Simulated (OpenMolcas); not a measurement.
# SiH3 (silyl radical), step by step

We compute a single-point energy (ROHF/STO-3G), then the energy (CASSCF(3,3)/STO-3G), then the energy (CASPT2(3,3)/STO-3G), then a single-point energy (SC-NEVPT2(3,3)/STO-3G), then a single-point energy (MRCI(3,3)/STO-3G) of SiH3 (silyl radical). 

The results are computed with OpenMolcas 26.06.

1 further run of the same task is left out (set aside as unsound or not needed).

**Experimental background.**

The silyl radical is a pyramid of $C_{3v}$ symmetry with three Si–H bonds and an unpaired electron in a silicon orbital of mixed 3s and 3p character; the values below are compiled ones from reference works. The 3p part of that orbital appears in ESR of the radical isolated in krypton, where the $^{29}\mathrm{Si}$ anisotropic coupling constant $B$ has a magnitude of $24$ G [5]. The isotropic $^{1}\mathrm{H}$ coupling of the matrix-trapped radical is $8.1$ G [6]. In krypton the radical rotates, and the observed $g_\perp = 2.005$ and $g_\parallel = 2.007$ [5] are motional averages, not the principal values of a fixed molecule.

The pyramid inverts through a planar form, and its umbrella mode $\nu_2$ ($A_1$) lies at $727.9\ \mathrm{cm^{-1}}$ in the gas [4]. This is an anharmonic interval in a double-well potential, so a harmonic frequency computed at the pyramidal minimum should lie above it.

For the energy of the bonds, the enthalpy of formation of the gas at $298$ K is given as $205.4 \pm 13$ kJ/mol [1] and as $200.4 \pm 2.5$ kJ/mol [2], which agree within their uncertainties. The $\mathrm{H_2Si{-}H}$ dissociation energy is listed as $268$ kJ/mol [3], which is low against the usual value of about $290$ kJ/mol and is doubtful as a benchmark. Adding an electron to the half-filled orbital releases $1.406$ eV, the electron affinity [3].

Sources

[1] a printed reference work, on heats of formation of free radicals
[2] a printed reference work, on enthalpies of formation of free radicals
[3] a printed reference work, on structure and properties of AH3 type molecules
[4] a printed reference work, on vibrational frequencies of pyramidal XH3 molecules
[5] a printed reference work, on ESR of matrix-isolated Group IV hydride radicals
[6] a printed reference work, on EPR hyperfine couplings of small inorganic radicals

The runs below aren't set against these values.

## (1) The molecule

The species is SiH3 (4 atoms), meant as a doublet with charge 0. SMILES: `[SiH3]`. The Si1–H2 distance was set to 2.173 Å, away from the relaxed value. At this shape a bond of the SMILES string is far longer than usual.

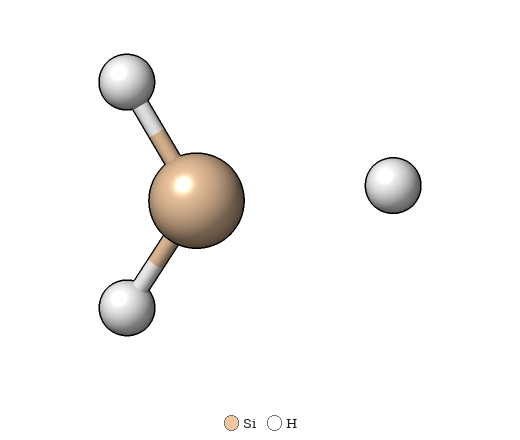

The structure, seen from a chosen angle (silicon light orange, hydrogen white).

## (2) A single-point energy at ROHF/STO-3G (run 1)

Input file struct.xyz:

```xyz
4

Si     0.016295    -0.359221    -0.725422
H      0.587110     0.661780     1.105640
H     -0.385225    -1.741911    -0.566942
H     -0.788975     0.418389    -1.644272
```

Input file step1.input:

```
&gateway
baslib=$CurrDir
coord=struct.xyz
basis=STO-3G
group=NoSym
&seward
&scf
uhf
spin=2
scramble=0.25
prorbitals=1 1
&rasscf
fileorb=$Project.UnaOrb
spin=2
nactel=1 0 0
inactive=8
ras2=1
outorbitals=Canonical
orblisting=Nothing
```

The basis set STO-3G is read from a file made from the Basis Set Exchange's data (not shown).

Run with:

```console
$ export MOLCAS_MEM=1860
$ pymolcas step1.input > step1.log
```

Output:

```text
--- Start Module: gateway ---
[...]
--- Stop Module: gateway /rc=_RC_ALL_IS_WELL_ ---
[...]
      Basis functions           12
[...]
--- Start Module: scf ---
[...]
       Convergence after  15 Iterations
[...]
::    Total SCF energy                               -287.1321280036
[...]
      Total spin, S                                     0.5019778074
[...]
--- Stop Module: scf /rc=_RC_ALL_IS_WELL_ ---
--- Start Module: rasscf ---
[...]
      Number of active orbitals                  1
[...]
      Spin quantum number                      0.5
[...]
      Active orbitals                            1
[...]
      Number of CSFs                             1
[...]
      Number of root(s) required                 1
[...]
      Convergence after 10 iterations
[...]
      printout of CI-coefficients larger than  0.05 for root  1
      energy=    -287.131980
      conf/sym  1     Coeff  Weight
             1  u   1.00000 1.00000
      Natural orbitals and occupation numbers for root  1
      sym 1:   1.000000
      ************************************************************************************************************************
      *                                                    Final results                                                     *
[...]
::    RASSCF root number  1 Total energy:   -287.13198042
[...]
      Total electronic charge=   17.000000
      Total            charge=   -0.000000
[...]
      Dipole Moment (debye):
      Origin of the operator (angstrom)=   -0.0044   -0.3457   -0.6906
                   X= -2.2950E-01               Y= -4.7623E-01               Z= -8.6689E-01           Total=  1.0154E+00
      Quadrupole Moment (debye*angstrom):
[...]
--- Stop Module: rasscf /rc=_RC_ALL_IS_WELL_ ---
[...]
```

Wall time 3.3 s (1 thread of Intel Xeon Platinum 8259CL at 2.50GHz (Skylake/Cascade Lake), shared host); peak memory 0.37 GiB.

## (3) The energy at CASSCF(3,3)/STO-3G (run 2)

struct.xyz is that of step 2.

Input file step2.input:

```
* H3Si CASSCF

&GATEWAY
  BasLib
  $CurrDir
  Coord
  struct.xyz
  Basis
  STO-3G
  Group
  NoSym

&SEWARD

&RASSCF
  FileOrb
  $CurrDir/step1.RasOrb
  Spin
  2
  Nactel
  3 0 0
  Inactive
  7
  Ras2
  3
  OrbListing
  Nothing
```

The basis set STO-3G is read from a file made from the Basis Set Exchange's data (not shown).

Run with:

```console
$ export MOLCAS_MEM=1860
$ pymolcas step2.input > step2.log
```

Output:

```text
--- Start Module: gateway ---
[...]
--- Stop Module: gateway /rc=_RC_ALL_IS_WELL_ ---
--- Start Module: seward ---
[...]
      Basis functions           12
--- Stop Module: seward /rc=_RC_ALL_IS_WELL_ ---
[...]
--- Start Module: rasscf ---
[...]
      Number of active orbitals                  3
[...]
      Spin quantum number                      0.5
[...]
      Active orbitals                            3
[...]
      Number of CSFs                             8
[...]
      Number of root(s) required                 1
[...]
      Convergence after  9 iterations
[...]
      printout of CI-coefficients larger than  0.05 for root  1
      energy=    -287.186020
      conf/sym  111     Coeff  Weight
             1  2u0   0.95200 0.90630
             5  02u   0.10141 0.01028
             7  u02  -0.11865 0.01408
             8  0u2   0.25933 0.06725
      Natural orbitals and occupation numbers for root  1
      sym 1:   1.829388   0.996484   0.174128
      ************************************************************************************************************************
      *                                                    Final results                                                     *
[...]
::    RASSCF root number  1 Total energy:   -287.18601977
[...]
      Total electronic charge=   17.000000
      Total            charge=   -0.000000
[...]
      Dipole Moment (debye):
      Origin of the operator (angstrom)=   -0.0044   -0.3457   -0.6906
                   X=  8.2613E-02               Y= -1.3091E-01               Z= -2.9244E-01           Total=  3.3088E-01
      Quadrupole Moment (debye*angstrom):
[...]
--- Stop Module: rasscf /rc=_RC_ALL_IS_WELL_ ---
[...]
```

It took 2.6 s on 1 thread of Intel Xeon Platinum 8259CL at 2.50GHz (Skylake/Cascade Lake), shared host; peak memory 0.37 GiB.

## (4) The energy at CASPT2(3,3)/STO-3G (run 3)

struct.xyz is that of step 3.

Input file step3.inp:

```
* H3Si CASPT2
&GATEWAY
BASLIB
$CurrDir
COORD
struct.xyz
BASIS
STO-3G
GROUP
NoSym
&SEWARD
&RASSCF
FILEORB
$CurrDir/step2.RasOrb
SPIN
2
NACTEL
3 0 0
INACTIVE
7
RAS2
3
ORBLISTING
Nothing
&CASPT2
IMAGINARY
0.1
FROZEN
5
```

The basis set STO-3G is read from a file made from the Basis Set Exchange's data (not shown).

Run with:

```console
$ export MOLCAS_MEM=1860
$ pymolcas step3.inp > step3.log
```

Output:

```text
--- Start Module: gateway ---
[...]
--- Stop Module: gateway /rc=_RC_ALL_IS_WELL_ ---
[...]
      Basis functions           12
[...]
--- Start Module: rasscf ---
[...]
      Number of active orbitals                  3
[...]
      Spin quantum number                      0.5
[...]
      Active orbitals                            3
[...]
      Number of CSFs                             8
[...]
      Number of root(s) required                 1
[...]
      Convergence after  4 iterations
[...]
      printout of CI-coefficients larger than  0.05 for root  1
      energy=    -287.186020
      conf/sym  111     Coeff  Weight
             1  2u0   0.95200 0.90630
             5  02u   0.10141 0.01028
             7  u02  -0.11865 0.01408
             8  0u2   0.25933 0.06725
      Natural orbitals and occupation numbers for root  1
      sym 1:   1.829388   0.996484   0.174128
      ************************************************************************************************************************
      *                                                    Final results                                                     *
[...]
::    RASSCF root number  1 Total energy:   -287.18601977
[...]
      Total electronic charge=   17.000000
      Total            charge=   -0.000000
[...]
      Dipole Moment (debye):
      Origin of the operator (angstrom)=   -0.0044   -0.3457   -0.6906
                   X=  8.2610E-02               Y= -1.3091E-01               Z= -2.9244E-01           Total=  3.3088E-01
      Quadrupole Moment (debye*angstrom):
[...]
--- Stop Module: rasscf /rc=_RC_ALL_IS_WELL_ ---
--- Start Module: caspt2 ---
[...]
 ###    WARNING: User changed nr of frozen orbitals.                         ###
 ###############################################################################
[...]
      E2 (Variational):          -0.0242568289
      Total energy:            -287.2102765983
[...]
      Reference weight:           0.98765
[...]
::    CASPT2 Root  1     Total energy:   -287.21027660
[...]
--- Stop Module: caspt2 /rc=_RC_ALL_IS_WELL_ ---
[...]
```

It took 2.6 s on 1 thread of Intel Xeon Platinum 8259CL at 2.50GHz (Skylake/Cascade Lake), shared host; peak memory 0.37 GiB.

## (5) A single-point energy at SC-NEVPT2(3,3)/STO-3G (run 4)

struct.xyz is that of step 4.

Input file step4.inp:

```
>>> EXPORT MOLCAS_PRINT=2

&gateway
 baslib
 $CurrDir
 coord
 struct.xyz
 basis
 STO-3G
 group
 NoSym

&seward

&rasscf
 fileorb
 $CurrDir/step2.RasOrb
 spin
 2
 nactel
 3 0 0
 inactive
 7
 ras2
 3
 orblisting
 Nothing

&caspt2
 sc-nevpt2
 frozen
 5
```

The basis set STO-3G is read from a file made from the Basis Set Exchange's data (not shown).

Run with:

```console
$ export MOLCAS_MEM=1860
$ pymolcas step4.inp > step4.log
```

Output:

```text
--- Start Module: gateway ---
[...]
--- Stop Module: gateway /rc=_RC_ALL_IS_WELL_ ---
[...]
      Basis functions           12
[...]
--- Start Module: rasscf ---
[...]
      Number of active orbitals                  3
[...]
      Spin quantum number                      0.5
[...]
      Active orbitals                            3
[...]
      Number of CSFs                             8
[...]
      Number of root(s) required                 1
[...]
      Convergence after  4 iterations
[...]
      printout of CI-coefficients larger than  0.05 for root  1
      energy=    -287.186020
      conf/sym  111     Coeff  Weight
             1  2u0   0.95200 0.90630
             5  02u   0.10141 0.01028
             7  u02  -0.11865 0.01408
             8  0u2   0.25933 0.06725
      Natural orbitals and occupation numbers for root  1
      sym 1:   1.829388   0.996484   0.174128
      ************************************************************************************************************************
      *                                                    Final results                                                     *
[...]
::    RASSCF root number  1 Total energy:   -287.18601977
[...]
      Total electronic charge=   17.000000
      Total            charge=   -0.000000
[...]
      Dipole Moment (debye):
      Origin of the operator (angstrom)=   -0.0044   -0.3457   -0.6906
                   X=  8.2610E-02               Y= -1.3091E-01               Z= -2.9244E-01           Total=  3.3088E-01
      Quadrupole Moment (debye*angstrom):
[...]
--- Stop Module: rasscf /rc=_RC_ALL_IS_WELL_ ---
--- Start Module: caspt2 ---
[...]
 ###    WARNING: User changed nr of frozen orbitals.                         ###
 ###############################################################################
[...]
      E2 (Variational):          -0.0237053317
[...]
      E2 (Variational):          -0.0236715385
      Total energy:            -287.2096913079
[...]
      Reference weight:           0.98813
[...]
::    SC-NEVPT2 Root  1     Total energy:   -287.20969131
[...]
--- Stop Module: caspt2 /rc=_RC_ALL_IS_WELL_ ---
[...]
```

Wall time 2.3 s (1 thread of Intel Xeon Platinum 8259CL at 2.50GHz (Skylake/Cascade Lake), shared host); peak memory 0.37 GiB.

## (6) A single-point energy at MRCI(3,3)/STO-3G (run 5)

struct.xyz is that of step 5.

Input file step5.inp:

```
>>> EXPORT MOLCAS_PRINT=2

&gateway
  baslib=$CurrDir
  coord=struct.xyz
  basis=STO-3G
  group=NoSym

&seward

&rasscf
  fileorb=$CurrDir/step2.RasOrb
  spin=2
  nactel=3 0 0
  inactive=7
  ras2=3
  orblisting=Nothing

&motra
  lumorb
  frozen=5

&guga
  electrons=7
  spin=2
  inactive=2
  active=3
  ciall=1

&mrci
  sdci
```

The basis set STO-3G is read from a file made from the Basis Set Exchange's data (not shown).

Run with:

```console
$ export MOLCAS_MEM=1860
$ pymolcas step5.inp > step5.log
```

Output:

```text
--- Start Module: gateway ---
[...]
--- Stop Module: gateway /rc=_RC_ALL_IS_WELL_ ---
[...]
      Basis functions           12
[...]
      Number of active orbitals                  3
[...]
      Spin quantum number                      0.5
[...]
      Active orbitals                            3
[...]
      Number of CSFs                             8
[...]
      Number of root(s) required                 1
[...]
      Convergence after  4 iterations
[...]
      printout of CI-coefficients larger than  0.05 for root  1
      energy=    -287.186020
      conf/sym  111     Coeff  Weight
             1  2u0   0.95200 0.90630
             5  02u   0.10141 0.01028
             7  u02  -0.11865 0.01408
             8  0u2   0.25933 0.06725
      Natural orbitals and occupation numbers for root  1
      sym 1:   1.829388   0.996484   0.174128
      ************************************************************************************************************************
      *                                                    Final results                                                     *
[...]
::    RASSCF root number  1 Total energy:   -287.18601977
[...]
      Dipole Moment (debye):
      Origin of the operator (angstrom)=   -0.0044   -0.3457   -0.6906
                   X=  8.2610E-02               Y= -1.3091E-01               Z= -2.9244E-01           Total=  3.3088E-01
      Quadrupole Moment (debye*angstrom):
[...]
      *** WARNING: Default frozen orbitals is overwritten by user input.
      *** Default values:   2
[...]
--- Start Module: guga ---
[...]
--- Stop Module: guga /rc=_RC_ALL_IS_WELL_ ---
--- Start Module: mrci ---
[...]
       (But an ACPF correction will be computed)
       USE THE DEFAULT ACPF G-VALUE GFAC=  0.28571428571428570
[...]
                      CI ENERGY:  -287.22328229
[...]
                ACPF CORRECTION:    -0.00082050
[...]
      Total electronic charge=   17.000000
      Total            charge=   -0.000000
[...]
     ACPF CORRECTION:     -0.00082050
[...]
  CI State   1     Total energy:   -287.22328229     QDav:     -0.00115890     QACPF:     -0.00082050
[...]
--- Stop Module: mrci /rc=_RC_ALL_IS_WELL_ ---
[...]
```

Run time: 2.7 s. Hardware: 1 thread of Intel Xeon Platinum 8259CL at 2.50GHz (Skylake/Cascade Lake), shared host; peak memory 0.37 GiB.

## (7) What came out

```
                                                    quantity          value
                            run 1, ROHF/STO-3G: total energy  -287.13198 Eh
                           run 1, ROHF/STO-3G: dipole moment         1.02 D
                     run 2, CASSCF(3,3)/STO-3G: total energy  -287.18602 Eh
   run 2, CASSCF(3,3)/STO-3G: dipole moment (CASSCF density)         0.33 D
                     run 3, CASPT2(3,3)/STO-3G: total energy  -287.21028 Eh
   run 3, CASPT2(3,3)/STO-3G: dipole moment (CASSCF density)         0.33 D
                  run 4, SC-NEVPT2(3,3)/STO-3G: total energy  -287.20969 Eh
run 4, SC-NEVPT2(3,3)/STO-3G: dipole moment (CASSCF density)         0.33 D
                       run 5, MRCI(3,3)/STO-3G: total energy  -287.22328 Eh
     run 5, MRCI(3,3)/STO-3G: dipole moment (CASSCF density)         0.33 D
```

Mulliken charges (run 4, SC-NEVPT2(3,3)/STO-3G) of the CASSCF density run from -0.16 on H3 to +0.42 on Si1. Mulliken charges (run 5, MRCI(3,3)/STO-3G) of the CASSCF density run from -0.16 on H3 to +0.42 on Si1; they depend strongly on the basis.
